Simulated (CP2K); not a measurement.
# LiBr (SMILES [Li][Br]) at PBE0/aug-cc-pVTZ

What is the energy change on altering one bond length of LiBr at PBE0/aug-cc-pVTZ? 

Program for the calculation: CP2K 2026.2.

**What is known from experiment.**

**Q: How long is the bond?**
A: The equilibrium Li–Br distance in the gas-phase molecule is $2.17$ Å, a compiled value [4]. The rotational constant of the $X\,^1\Sigma^+$ ground state, compiled from molecular spectroscopy, is $B_e = 0.5554\ \mathrm{cm^{-1}}$ [6]. The two agree if the lithium is $^7\mathrm{Li}$; with $^6\mathrm{Li}$ the constant would be about 15% larger at the same distance.

**Q: What is the vibrational frequency?**
A: The compiled harmonic constant of the ground state is $\omega_e = 563.2\ \mathrm{cm^{-1}}$ [6]. Another reference work gives $563\ \mathrm{cm^{-1}}$ as the fundamental [1]. That label is doubtful, because anharmonicity puts the fundamental several $\mathrm{cm^{-1}}$ below $\omega_e$. A calculated harmonic frequency is best set beside the first value.

**Q: How strong is the bond?**
A: Reference works give a dissociation energy $D_e$ of $423\ \mathrm{kJ/mol}$, to neutral atoms rather than ions [1], a diatomic bond strength of $418\ \mathrm{kJ/mol}$ [2], and an experimental bond energy of $101\ \mathrm{kcal/mol}$ [3]. In common units these span about $5\ \mathrm{kJ/mol}$, so they suit a general comparison better than a fine test.

**Q: How large is the dipole moment?**
A: Compiled gas-phase values are $7.23$ D [4], $7.27$ D [5] and $24.26 \times 10^{-30}\ \mathrm{C\,m}$ [1]. The last equals the second after conversion, and the whole spread is below 1%.

**Q: What is known of the field gradient at bromine?**
A: The $^{79}\mathrm{Br}$ quadrupole coupling has a magnitude of $37.2\ \mathrm{MHz}$ in a compilation from 1955 [7]. This is an old value, and it does not fix the sign of the gradient.

Sources

[1] a printed reference work, on ionic bonding in gas-phase alkali halide molecules
[2] a printed reference work, on melting points, boiling points and bond dissociation energies
[3] a printed reference work, on polar covalence and bond energies of gaseous halides
[4] a printed reference work, on thermodynamic properties and molecular dipole moments tables
[5] a printed reference work, on bond lengths and dipole moments of small molecules
[6] a printed reference work, on spectroscopic constants of diatomic molecules
[7] a printed reference work, on nuclear quadrupole coupling in diatomic halides

This is context; the session makes no direct comparison.

### 1 The structure to begin with

The species is LiBr (2 atoms), meant as a singlet with charge 0. SMILES: `[Li][Br]`. Geometry: relaxed at PBE0-D4/def2-TZVP.

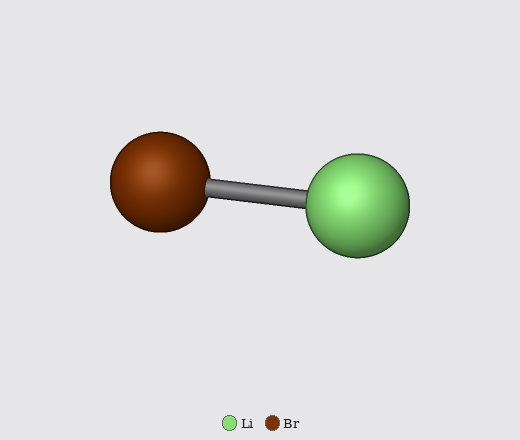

Viewed from a chosen angle; lithium green, bromine brown.

### 2 A single-point energy at PBE0/aug-cc-pVTZ

Contents of gas.inp:

```
&GLOBAL
    PROJECT_NAME gas
    RUN_TYPE ENERGY
    PRINT_LEVEL MEDIUM
&END GLOBAL

&FORCE_EVAL
    METHOD QS
    &DFT
        BASIS_SET_FILE_NAME ./aug_cc_pvtz.basis
        POTENTIAL_FILE_NAME POTENTIAL
        &QS
            METHOD GAPW
            EPS_DEFAULT 1.0E-10
        &END QS
        &MGRID
            CUTOFF 280
            REL_CUTOFF 50
            NGRIDS 4
        &END MGRID
        &POISSON
            PERIODIC NONE
            POISSON_SOLVER MULTIPOLE
        &END POISSON
        &SCF
            SCF_GUESS ATOMIC
            EPS_SCF 1.0E-07
            MAX_SCF 100
            ADDED_MOS 5
            &DIAGONALIZATION
                ALGORITHM STANDARD
            &END DIAGONALIZATION
            &MIXING
                METHOD DIRECT_P_MIXING
                ALPHA 0.4
            &END MIXING
        &END SCF
        &XC
            &XC_FUNCTIONAL
                &HYB_GGA_XC_PBEH
                &END HYB_GGA_XC_PBEH
            &END XC_FUNCTIONAL
            &HF
                FRACTION 0.25
                &SCREENING
                    EPS_SCHWARZ 1.0E-10
                &END SCREENING
                &MEMORY
                    MAX_MEMORY 1050
                &END MEMORY
            &END HF
        &END XC
        &PRINT
            &MOMENTS
                PERIODIC F
                REFERENCE COM
                MAX_MOMENT 1
            &END MOMENTS
            &MO ON
                ENERGIES T
                OCCUPATION_NUMBERS T
                NDIGITS 6
                &EACH
                    QS_SCF 0
                &END EACH
                ADD_LAST NUMERIC
            &END MO
            &LOWDIN ON
            &END LOWDIN
            &HIRSHFELD OFF
            &END HIRSHFELD
        &END PRINT
    &END DFT
    &SUBSYS
        &CELL
            ABC 12.8 11.6 12
            PERIODIC NONE
        &END CELL
        &COORD
            Li    -0.910300     0.277700    -0.476100
            Br     0.939700    -0.337900     0.480100
        &END COORD
        &TOPOLOGY
            &CENTER_COORDINATES
            &END CENTER_COORDINATES
        &END TOPOLOGY
        &KIND Li
            BASIS_SET aug-cc-pVTZ
            POTENTIAL ALL
            LEBEDEV_GRID 194
            RADIAL_GRID 100
        &END KIND
        &KIND Br
            BASIS_SET aug-cc-pVTZ
            POTENTIAL ALL
            LEBEDEV_GRID 194
            RADIAL_GRID 100
        &END KIND
    &END SUBSYS
&END FORCE_EVAL
```

Command:

```console
$ OMP_NUM_THREADS=1 cp2k.psmp -i gas.inp -o gas.out
```

Log:

```text
CP2K| version string:                                       CP2K version 2026.2
[...]
 GLOBAL| Method name                                                        CP2K
[...]
 GLOBAL| Run type                                                         ENERGY
[...]
 DFT| Spin restricted Kohn-Sham (RKS) calculation                            RKS
 DFT| Multiplicity                                                             1
[...]
 DFT| Charge                                                                   0
[...]
 FUNCTIONAL| HYB_GGA_XC_PBEH:
[...]
 QS| Method:                                                                GAPW
[...]
 QS| Density cutoff [a.u.]:                                                140.0
[...]
 QS| Relative density cutoff [a.u.]:                                        25.0
[...]
                             - Atoms:                                          2
[...]
                             - Spherical basis functions:                    105
[...]
 Number of electrons:                                                         38
[...]
     1 P_Mix/Diag. 0.40E+00  151.4     0.56847126     -2581.4114959151 -2.58E+03
[...]
    16 DIIS/Diag.  0.23E-07    2.5     0.00000005     -2581.4835991578 -1.36E-11
  *** SCF run converged in    16 steps ***
[...]
  Overlap energy of the core charge distribution:               0.00000000375021
  Self energy of the core charge distribution:               -697.47937266091378
  Core Hamiltonian energy:                                  -2074.85657623260295
  Hartree energy:                                              68.22911724639286
  Exchange-correlation energy:                                 -7.12848659385891
  Hartree-Fock Exchange energy:                               -22.86508677623489
[...]
                     Mulliken Population Analysis
 #  Atom  Element  Kind  Atomic population                           Net charge
       1     Li       1          2.666571                              0.333429
       2     Br       2         35.333429                             -0.333429
 # Total charge                             38.000000                  0.000000
[...]
  Dipole moment [Debye]
    X= -0.6094649E+01 Y=  0.2035166E+01 Z= -0.3156856E+01  Total=      7.1590770
 ENERGY| Total FORCE_EVAL ( QS ) energy [hartree]          -2581.483599157752906
[...]
```

It took 3.2 min on 1 thread of Arm Neoverse V1, shared host; peak memory 1.1 GiB.

### 3 The distorted shape at the same level

Contents of molecule.xyz:

```xyz
2

Li    -1.835319     0.585506    -0.954210
Br     0.939700    -0.337900     0.480100
```

Contents of run.inp:

```
&global
 project run
 run_type ENERGY
 print_level MEDIUM
&end global

&force_eval
 method QUICKSTEP
 &dft
  basis_set_file_name ./aug_cc_pvtz.basis
  potential_file_name POTENTIAL
  charge 0
  multiplicity 1
  &qs
   method GAPW
   eps_default 1.0E-10
  &end qs
  &mgrid
   cutoff 280
   rel_cutoff 50
   ngrids 4
  &end mgrid
  &poisson
   periodic NONE
   poisson_solver MULTIPOLE
  &end poisson
  &scf
   scf_guess ATOMIC
   eps_scf 1.0E-07
   max_scf 150
   added_mos 3
   &diagonalization
    algorithm STANDARD
   &end diagonalization
   &mixing
    method DIRECT_P_MIXING
    alpha 0.4
   &end mixing
  &end scf
  &xc
   &xc_functional
    &hyb_gga_xc_pbeh
    &end hyb_gga_xc_pbeh
   &end xc_functional
   &hf
    fraction 0.25
    &screening
     eps_schwarz 1.0E-10
     screen_on_initial_p F
    &end screening
    &interaction_potential
     potential_type COULOMB
    &end interaction_potential
    &memory
     max_memory 1050
    &end memory
   &end hf
  &end xc
  &print
   &moments
    periodic F
    reference COM
    max_moment 1
   &end moments
   &mo ON
    energies T
    occupation_numbers T
    ndigits 6
    &each
     qs_scf 0
    &end each
    add_last NUMERIC
   &end mo
   &lowdin ON
   &end lowdin
   &hirshfeld OFF
   &end hirshfeld
  &end print
 &end dft
 &subsys
  &cell
   abc [angstrom] 13.8 11.9 12.4
   periodic NONE
  &end cell
  &topology
   coord_file_name molecule.xyz
   coord_file_format XYZ
   &center_coordinates
   &end center_coordinates
  &end topology
  &kind Li
   basis_set aug-cc-pVTZ
   potential ALL
   lebedev_grid 194
   radial_grid 100
  &end kind
  &kind Br
   basis_set aug-cc-pVTZ
   potential ALL
   lebedev_grid 194
   radial_grid 100
  &end kind
 &end subsys
&end force_eval
```

Command:

```console
$ OMP_NUM_THREADS=1 cp2k.psmp run.inp > run.out
```

Log:

```text
CP2K| version string:                                       CP2K version 2026.2
[...]
 GLOBAL| Method name                                                        CP2K
[...]
 GLOBAL| Run type                                                         ENERGY
[...]
 DFT| Spin restricted Kohn-Sham (RKS) calculation                            RKS
 DFT| Multiplicity                                                             1
[...]
 DFT| Charge                                                                   0
[...]
 FUNCTIONAL| HYB_GGA_XC_PBEH:
[...]
 QS| Method:                                                                GAPW
[...]
 QS| Density cutoff [a.u.]:                                                140.0
[...]
 QS| Relative density cutoff [a.u.]:                                        25.0
[...]
                             - Atoms:                                          2
[...]
                             - Spherical basis functions:                    105
[...]
 Number of electrons:                                                         38
[...]
     1 P_Mix/Diag. 0.40E+00  144.2     0.70604967     -2581.2860672498 -2.58E+03
[...]
    15 DIIS/Diag.  0.46E-07    3.0     0.00000004     -2581.4299828887 -2.73E-12
  *** SCF run converged in    15 steps ***
[...]
  Overlap energy of the core charge distribution:               0.00000000000000
  Self energy of the core charge distribution:               -697.47937266091378
  Core Hamiltonian energy:                                  -2074.99148493576149
  Hartree energy:                                              68.37234637620030
  Exchange-correlation energy:                                 -7.07974960629462
  Hartree-Fock Exchange energy:                               -22.84827321057194
[...]
                     Mulliken Population Analysis
 #  Atom  Element  Kind  Atomic population                           Net charge
       1     Li       1          2.277371                              0.722629
       2     Br       2         35.722629                             -0.722629
 # Total charge                             38.000000                 -0.000000
[...]
  Dipole moment [Debye]
    X= -0.1026811E+02 Y=  0.3435090E+01 Z= -0.5325428E+01  Total=     12.0662426
 ENERGY| Total FORCE_EVAL ( QS ) energy [hartree]          -2581.429982888699215
[...]
```

Run time: 3.1 min. Hardware: 1 thread of Arm Neoverse V1, shared host; peak memory 1.1 GiB.

### 4 Outcome

At PBE0/aug-cc-pVTZ:

| quantity | value |
| --- | --- |
| first shape: total energy | -2581.48360 Eh |
| first shape: dipole moment | 7.16 D |
| first shape: HOMO energy | -6.82 eV |
| first shape: LUMO energy | -1.35 eV |
| first shape: HOMO–LUMO gap | 5.48 eV |
| distorted shape: total energy | -2581.42998 Eh |
| distorted shape: dipole moment | 12.07 D |
| distorted shape: HOMO energy | -5.66 eV |
| distorted shape: LUMO energy | -2.38 eV |
| distorted shape: HOMO–LUMO gap | 3.27 eV |
| energy change with the Li1–Br2 bond stretched from 2.172 to 3.257 Å | 1.459 eV |

**Reading.** With the Li1–Br2 bond stretched from 2.172 to 3.257 Å the energy rises by 1.46 eV (34 kcal/mol).
